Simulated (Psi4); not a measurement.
**SiH3Br (SMILES [SiH3]Br): MP2/aug-cc-pVQZ (density fitting with def2-universal-jkfit, density fitting for correlation, sweep point 3)**

Aim: the vertical electron affinity of SiH3Br at MP2/aug-cc-pVQZ (density fitting with def2-universal-jkfit, density fitting for correlation, sweep point 3), from 2 runs. 

The results are computed with Psi4 1.11.

**Experimental background.**

All values here refer to gaseous SiH₃Br and are taken from reference compilations.

Microwave spectroscopy gives the Si–Br bond length. One compilation lists 2.210 Å [4]; another lists 2.209 Å [3], an old value that is labelled as an equilibrium length but is probably an effective one. An effective length includes zero-point motion and would normally exceed the minimum-energy distance by a few thousandths of an ångström, more than the difference between the two entries.

Four of the molecule's six fundamentals, all from vibrational spectroscopy, are given here. The two Si–H stretches nearly coincide, with the symmetric ν₁ (a₁) at 2200 cm⁻¹ and the degenerate ν₄ (e) at 2196 cm⁻¹ [2]. The symmetric SiH₃ deformation ν₂ (a₁) lies at 930 cm⁻¹, and the Si–Br stretch ν₃ (a₁) at 430 cm⁻¹ [2]. These are observed transitions, not harmonic frequencies. Anharmonicity matters most for the Si–H stretches, whose harmonic wavenumbers lie higher by roughly 80 cm⁻¹, far more than the separation of ν₁ and ν₄.

Gas-phase measurement of the electric dipole moment gives a total of 1.33 ± 0.03 D [1].

Photoelectron spectroscopy of the gas gives a Si 2p binding energy of 108.0 eV [5], quoted as one energy for the 2p level as a whole.

Sources

[1] a printed reference work, on gas-phase electric dipole moments of inorganic molecules
[2] a printed reference work, on vibrational frequencies of small polyatomic molecules
[3] a printed reference work, on microwave rotational spectra and molecular bond lengths
[4] a printed reference work, on gas-phase molecular structures of inorganic molecules
[5] a printed reference work, on core-level binding energies from photoelectron spectroscopy

The runs below aren't set against these values.

**1. The structure to begin with**

The species is SiH3Br (5 atoms), meant as a singlet with charge 0. SMILES: `[SiH3]Br`. Geometry: relaxed at PBE0-D4/def2-TZVP.

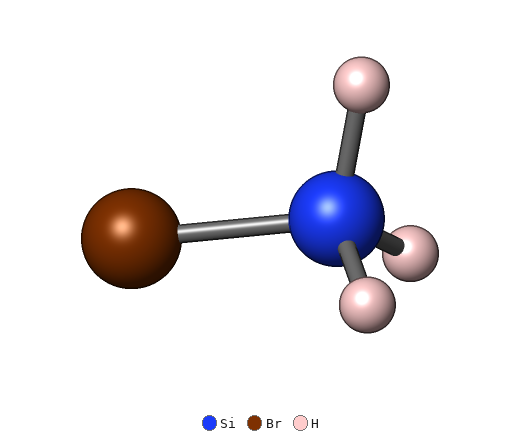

The structure, seen from a chosen angle (silicon blue, bromine brown, hydrogen pink).

**2. The energy at MP2/aug-cc-pVQZ (density fitting with def2-universal-jkfit, density fitting for correlation, sweep point 3)**

Input file brh3si.inp:

```
memory 1600 mb

molecule mol {
  0 1
  Si    -0.147420     0.056100    -0.043220
  Br     1.853020    -0.705130     0.543250
  H     -1.064550    -0.105170     1.107850
  H     -0.625550    -0.731350    -1.202270
  H     -0.015510     1.485560    -0.405610
  symmetry c1
}

set {
  basis           aug-cc-pVQZ
  puream          true
  scf_type        df
  num_frozen_docc 14
  df_basis_scf    def2-universal-jkfit
}

e, wfn = energy("mp2", return_wfn=True)
```

Launch:

```
$ psi4 -i brh3si.inp -o brh3si.out -n 1
```

brh3si.out:

```text
[...]
  Running in c1 symmetry.
[...]
  Nuclear repulsion =  150.830234135502508
[...]
  Multiplicity = 1
[...]
  Nalpha       = 26
  Nbeta        = 26
[...]
    Number of basis functions: 315
[...]
   @DF-RHF iter   1: -2862.98149518280570   -1.87168e+00   3.89251e-03 DIIS/ADIIS
[...]
   @DF-RHF iter  10: -2863.20652852161857   -4.41105e-11   1.72521e-09 DIIS
[...]
    Orbital Energies [Eh]
    ---------------------
    Doubly Occupied:
       1A   -490.017629     2A    -68.822491     3A    -65.158709
       4A    -58.513667     5A    -58.512924     6A    -58.512924
       7A     -9.832186     8A     -7.442202     9A     -7.438175
      10A     -7.438175    11A     -6.167823    12A     -4.274795
      13A     -4.273618    14A     -4.273618    15A     -3.184838
      16A     -3.182712    17A     -3.182712    18A     -3.177736
      19A     -3.177736    20A     -1.017195    21A     -0.727061
      22A     -0.520117    23A     -0.520115    24A     -0.492515
      25A     -0.419820    26A     -0.419820
[...]
  @DF-RHF Final Energy: -2863.20652852161857
   => Energetics <=
    Nuclear Repulsion Energy =            150.8302341355025078
    One-Electron Energy =               -4286.6708990308352440
    Two-Electron Energy =                1272.6341363737135453
    Total Energy =                      -2863.2065285216185657
[...]
 Multipole Moments:
 ------------------------------------------------------------------------------------
     Multipole            Electronic (a.u.)      Nuclear  (a.u.)        Total (a.u.)
 ------------------------------------------------------------------------------------
 L = 1.  Multiply by 2.5417464519 to convert [e a0] to [Debye]
 Dipole X            :          9.5320312          -10.0739417           -0.5419105
 Dipole Y            :         -3.6272299            3.8334458            0.2062159
 Dipole Z            :          2.7944993           -2.9533757           -0.1588764
 Magnitude           :                                                    0.6011936
[...]
```

Wall time 25 s (1 thread of Intel Xeon at 2.70GHz, shared host); peak memory 0.99 GiB.

**3. The doublet anion**

Input file brh3si.dat:

```
memory 1.6 GB

molecule m {
  -1 2
  Si    -0.147420     0.056100    -0.043220
  Br     1.853020    -0.705130     0.543250
  H     -1.064550    -0.105170     1.107850
  H     -0.625550    -0.731350    -1.202270
  H     -0.015510     1.485560    -0.405610
  symmetry c1
}

set {
  reference       uhf
  puream          true
  scf_type        df
  num_frozen_docc 14
  maxiter         100
  df_basis_scf    def2-universal-jkfit
}

energy("mp2/aug-cc-pVQZ")
print_variables()
```

Launch:

```
$ psi4 -i brh3si.dat -o brh3si.out -n 1
```

brh3si.out:

```text
[...]
  Running in c1 symmetry.
[...]
  Nuclear repulsion =  150.830234135502508
[...]
  Multiplicity = 2
[...]
  Nalpha       = 27
  Nbeta        = 26
[...]
    Number of basis functions: 315
[...]
   @DF-UHF iter   1: -2862.84956991116087   -1.73976e+00   4.03682e-03 DIIS/ADIIS
[...]
   @DF-UHF iter  17: -2863.18145922601298   -1.45519e-10   8.36215e-09 DIIS
[...]
   @S^2 Observed:                7.501545648E-01
[...]
    Orbital Energies [Eh]
    ---------------------
    Alpha Occupied:
       1A   -489.914131     2A    -68.702634     3A    -65.055367
       4A    -58.410308     5A    -58.409624     6A    -58.409624
       7A     -9.728979     8A     -7.338928     9A     -7.335143
      10A     -7.335143    11A     -6.049067    12A     -4.155605
      13A     -4.154123    14A     -4.154123    15A     -3.081362
      16A     -3.079392    17A     -3.079392    18A     -3.074871
      19A     -3.074871    20A     -0.914707    21A     -0.611540
      22A     -0.402950    23A     -0.402948    24A     -0.387120
      25A     -0.315570    26A     -0.315569    27A      0.023737
    Alpha Virtual:
[...]
  @DF-UHF Final Energy: -2863.18145922601298
   => Energetics <=
    Nuclear Repulsion Energy =            150.8302341355025078
    One-Electron Energy =               -4292.2687720955345867
    Two-Electron Energy =                1278.2570787340189327
    Total Energy =                      -2863.1814592260125210
  UHF NO Occupations:
  HONO-2 :   25  A 1.9999741
  HONO-1 :   26  A 1.9999741
[...]
 Multipole Moments:
 ------------------------------------------------------------------------------------
     Multipole            Electronic (a.u.)      Nuclear  (a.u.)        Total (a.u.)
 ------------------------------------------------------------------------------------
 L = 1.  Multiply by 2.5417464519 to convert [e a0] to [Debye]
 Dipole X            :         15.5517478          -10.0739417            5.4778061
 Dipole Y            :         -5.9179309            3.8334458           -2.0844851
 Dipole Z            :          4.5593242           -2.9533757            1.6059485
 Magnitude           :                                                    6.0770477
[...]
```

It took 37 s on 1 thread of Intel Xeon at 2.70GHz, shared host; peak memory 1 GiB.

**4. Outcome**

At MP2/aug-cc-pVQZ (density fitting with def2-universal-jkfit, density fitting for correlation, sweep point 3), 14 core orbitals frozen:

```
                                                                 quantity           value
                                             singlet SiH3Br: total energy  -2863.65234 Eh
                      singlet SiH3Br: HOMO energy (Hartree–Fock orbitals)       -11.42 eV
                      singlet SiH3Br: LUMO energy (Hartree–Fock orbitals)         0.71 eV
                    singlet SiH3Br: HOMO–LUMO gap (Hartree–Fock orbitals)        12.14 eV
             singlet SiH3Br: correlation energy (14 core orbitals frozen)      -445.8 mEh
                                              doublet anion: total energy  -2863.63215 Eh
doublet anion: HOMO energy (Hartree–Fock orbitals) (highest over α and β)         0.65 eV
 doublet anion: LUMO energy (Hartree–Fock orbitals) (lowest over α and β)         2.85 eV
              doublet anion: correlation energy (14 core orbitals frozen)      -450.7 mEh
                         doublet anion: ⟨S²⟩ of the reference determinant           0.750
                        vertical electron affinity (to the doublet anion)       -0.549 eV
```

What this shows: The anion lies 0.55 eV (53.0 kJ/mol) above the neutral: the electron isn't bound at this level, and such a value depends on the basis. The HOMO (doublet anion) lies at positive energy, 0.65 eV: the electron is unbound at this level or held by a compact basis; values depend on the basis.
